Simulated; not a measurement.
# C2H6S (dimethyl sulfide): levels of theory compared

We compute a comparison of 6 runs (HF/STO-3G, HF/3-21G, B3LYP/6-31G*, MP2/6-31G*, MP2/6-31+G*) of C2H6S (dimethyl sulfide). 

The results are computed with an electronic-structure code.

5 further runs of the same task are left out: 3 for a known fault of the program, 1 that didn't finish, 1 set aside as unsound or not needed.

**Experimental background.**

Ionisation of the gas-phase molecule gives a first ionisation potential of 8.685 ± 0.005 eV in one reference work [1] and 8.70 eV in another [2]. For electron attachment, a compiled electron affinity of −3.30 eV [2] places the anion above the neutral molecule.

Dipole measurements are represented by two compiled moments, 1.554 D [3] and 1.50 D [4]. The lower one is an older value, and later measurements support the higher.

Structural work gives a C–S–C angle of 99.0° [6], as quoted in a reference work on molecular geometry.

Proton NMR places the methyl resonance at 2.1 ppm [7], also a compiled value. Tabled shifts of this kind are normally measured in solution, so it should be compared with a calculation for the isolated molecule only with care.

Thermochemistry gives a standard enthalpy of formation of −37.24 kJ/mol for the gas [5]. To compare it with a static calculation by way of the atomisation energy, the molecule's zero-point energy has to be included; this lowers the atomisation energy by roughly 2 eV.

Gas-phase protonation at sulfur gives a proton affinity of 839.7 kJ/mol, compiled from work of 1980 [8]. This rests on an old scale, and the modern evaluated value is about 9 kJ/mol lower. Zero-point motion of the added proton also puts the proton affinity below the static protonation energy, by roughly 25 kJ/mol.

All these values are taken from reference works.

Sources

[1] a printed reference work, on ionization potentials of molecular species
[2] a printed reference work, on absolute electronegativity and hardness of atoms and ligands
[3] a printed reference work, on physical properties of adsorbate gases and vapors
[4] a printed reference work, on electric dipole moments of carbon-containing molecules
[5] a printed reference work, on thermodynamic data of sulfur compounds
[6] a printed reference work, on molecular geometry and bond angles from electron pair domains
[7] a printed reference work, on proton NMR shifts, units and azeotrope tables
[8] a printed reference work, on basicity and complexation of saturated heterocycles

The runs below aren't set against these values.

**1. Starting point**

C2H6S has 9 atoms, charge 0, and is taken as a singlet. SMILES: `CSC`. Geometry: relaxed at PBE0-D4/def2-TZVP.

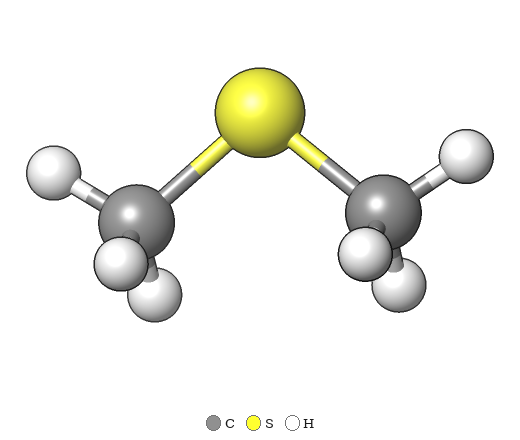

The structure, seen from a chosen angle (carbon grey, sulfur yellow, hydrogen white).

**2. Energy and gradient at HF/STO-3G (run 1)**

input.yaml

```yaml
crystal:
  periodic: [false, false, false]
  atoms:
    - symbol: C
      position_ang: [-0.474900, 1.046900, -0.732500]
    - symbol: S
      position_ang: [0.826500, -0.185400, -0.836000]
    - symbol: C
      position_ang: [0.522600, -1.063400, 0.700100]
    - symbol: H
      position_ang: [-1.461300, 0.579200, -0.706700]
    - symbol: H
      position_ang: [-0.404700, 1.666000, -1.627400]
    - symbol: H
      position_ang: [-0.347400, 1.684100, 0.145100]
    - symbol: H
      position_ang: [-0.474300, -1.508800, 0.710500]
    - symbol: H
      position_ang: [1.262800, -1.861300, 0.767400]
    - symbol: H
      position_ang: [0.639300, -0.403800, 1.562500]
basis:
  gaussian: {orbitals: STO-3G}
magnetization: {spin_polarized: false}
hamiltonian: {xc: hf}
accuracy: high
output: {forces: true, orbitals: {seedname: orbitals}}
```

Started as:

```sh
$ dft run input.yaml --threads 1 --pin off --max-ram 2610MiB --events-out events.jsonl --progress --plain --runs-dir runs
```

What it wrote:

```text
Warning: RAYON_NUM_THREADS=1 ignored (pool sized by the plan → 1); use --threads N
Functional definition: HF
  name "HF"
  exchange = exact_x
  correlation = 0
477 factors; integrals over basis functions are off by at most 1.4e-8 eV
mean field evaluation 1: about -12828.5144 eV, gradient 1.6e1 eV
mean field evaluation 2: about -12828.6594 eV, gradient 1.5e1 eV
mean field evaluation 4: about -12829.6796 eV, gradient 9.5e-1 eV
mean field evaluation 8: about -12829.6832 eV, gradient 1.1e-6 eV
mean field -12829.68322435 eV, -471.4821622232 hartree, gradient 6.2e-8 eV, S^2 0.000000; 0 other end points of the search recorded, 0 dependent functions left out
the calculation of the forces begins
reference -12829.68322435 eV, -471.4821622232 hartree; 17, 17 occupied and 8, 8 virtual orbitals, 477 factors
Total energy: -12829.68322435 eV, -471.4821622232 hartree
Atom 0 at    -0.474900     1.046900    -0.732500 Å, force     0.111477    -0.086287    -0.032256 eV/Å
Atom 1 at     0.826500    -0.185400    -0.836000 Å, force     0.196472    -0.042780    -0.200649 eV/Å
Atom 2 at     0.522600    -1.063400     0.700100 Å, force     0.047668     0.052163    -0.126452 eV/Å
Atom 3 at    -1.461300     0.579200    -0.706700 Å, force     0.142393     0.276870     0.064260 eV/Å
Atom 4 at    -0.404700     1.666000    -1.627400 Å, force    -0.148227    -0.049637     0.258489 eV/Å
Atom 5 at    -0.347400     1.684100     0.145100 Å, force    -0.220527    -0.084022    -0.214467 eV/Å
Atom 6 at    -0.474300    -1.508800     0.710500 Å, force     0.233560     0.079369     0.198220 eV/Å
Atom 7 at     1.262800    -1.861300     0.767400 Å, force    -0.235296     0.134703     0.133159 eV/Å
Atom 8 at     0.639300    -0.403800     1.562500 Å, force    -0.127520    -0.280379    -0.080304 eV/Å
Dipole moment:    -0.126893     0.028002     0.129601 e Å
```

Wall time 0.34 s (1 thread of Intel Xeon 6975P-C (Granite Rapids), shared host).

**3. Energy and gradient at HF/3-21G (run 2)**

job.yaml

```yaml
crystal:
  periodic: [false, false, false]
  atoms:
    - {symbol: C, position_ang: [-0.474900, 1.046900, -0.732500]}
    - {symbol: S, position_ang: [0.826500, -0.185400, -0.836000]}
    - {symbol: C, position_ang: [0.522600, -1.063400, 0.700100]}
    - {symbol: H, position_ang: [-1.461300, 0.579200, -0.706700]}
    - {symbol: H, position_ang: [-0.404700, 1.666000, -1.627400]}
    - {symbol: H, position_ang: [-0.347400, 1.684100, 0.145100]}
    - {symbol: H, position_ang: [-0.474300, -1.508800, 0.710500]}
    - {symbol: H, position_ang: [1.262800, -1.861300, 0.767400]}
    - {symbol: H, position_ang: [0.639300, -0.403800, 1.562500]}
basis:
  gaussian:
    orbitals: 3-21G.json
hamiltonian:
  xc: hf
accuracy: high
output:
  forces: true
  orbitals: {seedname: orbitals}
```

The basis set 3-21G is read from a file made from the Basis Set Exchange's data (not shown).

Started as:

```sh
$ dft run job.yaml --threads 1 --pin off --max-ram 2610MiB --events-out events.jsonl --progress --plain --runs-dir runs
```

What it wrote:

```text
Warning: RAYON_NUM_THREADS=1 ignored (pool sized by the plan → 1); use --threads N
[... 4 set-up lines as earlier in the session ...]
1008 factors; integrals over basis functions are off by at most 9.9e-9 eV
mean field evaluation 1: about -12906.5404 eV, gradient 1.5e1 eV
mean field evaluation 2: about -12906.8298 eV, gradient 1.6e1 eV
mean field evaluation 4: about -12907.5153 eV, gradient 9.1e-1 eV
mean field evaluation 8: about -12907.5170 eV, gradient 1.2e-3 eV
mean field -12907.51696291 eV, -474.3424993578 hartree, gradient 1.1e-8 eV, S^2 0.000000; 0 other end points of the search recorded, 0 dependent functions left out
the calculation of the forces begins
reference -12907.51696291 eV, -474.3424993578 hartree; 17, 17 occupied and 26, 26 virtual orbitals, 1008 factors
Total energy: -12907.51696291 eV, -474.3424993578 hartree
Atom 0 at    -0.474900     1.046900    -0.732500 Å, force    -1.505116     1.540089    -0.028223 eV/Å
Atom 1 at     0.826500    -0.185400    -0.836000 Å, force     1.469991    -0.323960    -1.501299 eV/Å
Atom 2 at     0.522600    -1.063400     0.700100 Å, force    -0.229260    -1.156672     1.802321 eV/Å
Atom 3 at    -1.461300     0.579200    -0.706700 Å, force     0.363033     0.164429     0.006119 eV/Å
Atom 4 at    -0.404700     1.666000    -1.627400 Å, force    -0.073177    -0.173849     0.321425 eV/Å
Atom 5 at    -0.347400     1.684100     0.145100 Å, force    -0.050204    -0.246220    -0.310818 eV/Å
Atom 6 at    -0.474300    -1.508800     0.710500 Å, force     0.355147     0.177596    -0.002857 eV/Å
Atom 7 at     1.262800    -1.861300     0.767400 Å, force    -0.273786     0.250731     0.032981 eV/Å
Atom 8 at     0.639300    -0.403800     1.562500 Å, force    -0.056626    -0.232143    -0.319649 eV/Å
Dipole moment:    -0.274465     0.060558     0.280320 e Å
```

Run time: 0.52 s. Hardware: 1 thread of Intel Xeon 6975P-C (Granite Rapids), shared host.

Runs 3 to 5 aren't shown in full; the table further down has their settings and results.

**4. Energy and gradient at MP2/6-31+G(d) (spherical functions) (run 6)**

molecule.yaml

```yaml
crystal:
  periodic: [false, false, false]
  atoms:
    - {symbol: C, position_ang: [-0.474900, 1.046900, -0.732500]}
    - {symbol: S, position_ang: [0.826500, -0.185400, -0.836000]}
    - {symbol: C, position_ang: [0.522600, -1.063400, 0.700100]}
    - {symbol: H, position_ang: [-1.461300, 0.579200, -0.706700]}
    - {symbol: H, position_ang: [-0.404700, 1.666000, -1.627400]}
    - {symbol: H, position_ang: [-0.347400, 1.684100, 0.145100]}
    - {symbol: H, position_ang: [-0.474300, -1.508800, 0.710500]}
    - {symbol: H, position_ang: [1.262800, -1.861300, 0.767400]}
    - {symbol: H, position_ang: [0.639300, -0.403800, 1.562500]}
basis:
  gaussian: {orbitals: 6-31+G_st_-spherical.json}
correlation: {method: mp2, frozen_orbitals: {C: 1, H: 0, S: 5}}
accuracy: high
output: {forces: true, orbitals: {seedname: orbitals}}
```

The basis set 6-31+G* is read from a file made from the Basis Set Exchange's data (not shown).

Started as:

```sh
$ dft run molecule.yaml --threads 1 --pin off --max-ram 2610MiB --events-out events.jsonl --progress --plain --runs-dir runs
```

What it wrote:

```text
Warning: RAYON_NUM_THREADS=1 ignored (pool sized by the plan → 1); use --threads N
[... 4 set-up lines as earlier in the session ...]
1603 factors; integrals over basis functions are off by at most 3.5e-9 eV
mean field evaluation 1: about -12971.1829 eV, gradient 2.1e1 eV
mean field evaluation 2: about -12971.1842 eV, gradient 2.1e1 eV
mean field evaluation 4: about -12972.5788 eV, gradient 2.3e0 eV
mean field evaluation 8: about -12972.5968 eV, gradient 4.3e-4 eV
mean field -12972.59679661 eV, -476.7341391334 hartree, gradient 5.8e-8 eV, S^2 0.000000; 0 other end points of the search recorded, 0 dependent functions left out
7 core orbitals not correlated: weight in the atoms' cores, before any rotation towards them, 1.000 or more for the frozen orbitals, at most 0.000 for the correlated occupied ones
reference -12972.59679661 eV, -476.7341391334 hartree; 10, 10 occupied and 53, 53 virtual orbitals, 1603 factors
second order -10.50769181 eV of doubles, -0.00000000 eV of singles
the calculation of the forces begins
Total energy: -12983.10448841 eV, -477.1202896850 hartree
Atom 0 at    -0.474900     1.046900    -0.732500 Å, force    -0.070178     0.035507     0.046954 eV/Å
Atom 1 at     0.826500    -0.185400    -0.836000 Å, force     0.273040    -0.059813    -0.278767 eV/Å
Atom 2 at     0.522600    -1.063400     0.700100 Å, force    -0.048179    -0.008609     0.076638 eV/Å
Atom 3 at    -1.461300     0.579200    -0.706700 Å, force    -0.077110     0.000198     0.003418 eV/Å
Atom 4 at    -0.404700     1.666000    -1.627400 Å, force    -0.032511     0.069747    -0.047785 eV/Å
Atom 5 at    -0.347400     1.684100     0.145100 Å, force    -0.019223     0.056912     0.046762 eV/Å
Atom 6 at    -0.474300    -1.508800     0.710500 Å, force    -0.059322    -0.040980     0.031207 eV/Å
Atom 7 at     1.262800    -1.861300     0.767400 Å, force     0.033527    -0.069662     0.046785 eV/Å
Atom 8 at     0.639300    -0.403800     1.562500 Å, force    -0.000042     0.016701     0.074789 eV/Å
Dipole moment:    -0.256513     0.056596     0.261987 e Å
```

Run time: 2.9 s. Hardware: 1 thread of Intel Xeon 6975P-C (Granite Rapids), shared host.

**5. The series**

```
run                               level  Cartesian functions  frozen core orbitals  energy (Eh)  dipole moment (D)  HOMO energy (eV)  LUMO energy (eV)  wall time
  1                           HF/STO-3G                   no                     –  -471.482162               0.88             -6.65             12.72     0.34 s
  2                            HF/3-21G                   no                     –  -474.342499               1.91             -9.21              5.92     0.52 s
  3  B3LYP/6-31G* (spherical functions)                   no                     –  -478.008788               1.70             -5.87              1.36      3.6 s
  4  B3LYP/6-31G* (Cartesian functions)                  yes                     –  -478.013063               1.70             -5.87              1.35      3.3 s
  5    MP2/6-31G* (spherical functions)                   no                     7  -477.115471               1.74             -9.08              5.36      1.9 s
  6   MP2/6-31+G* (spherical functions)                   no                     7  -477.120290               1.78             -9.13              2.13      2.9 s
```

**6. What came out**

```
                                          quantity          value
                               run 6: total energy  -477.12029 Eh
         run 6: dipole moment (correlated density)         1.78 D
        run 6: HOMO energy (Hartree–Fock orbitals)       -9.13 eV
        run 6: LUMO energy (Hartree–Fock orbitals)        2.13 eV
      run 6: HOMO–LUMO gap (Hartree–Fock orbitals)       11.26 eV
run 6: correlation energy (7 core orbitals frozen)     -386.2 mEh
                   run 6: largest force on an atom     0.395 eV/Å
```

What this shows: The dipole moment (its size) runs from 0.88 D (HF/STO-3G) to 1.91 D (HF/3-21G). Over runs 1, 2, 3, 4 the HOMO–LUMO gap runs from 7.22 eV (B3LYP/6-31G*) to 19.37 eV (HF/STO-3G). The two ends differ in method and basis. In run 1 the basis is minimal, so the values are rough. All runs together took 13 s, the longest 3.6 s.
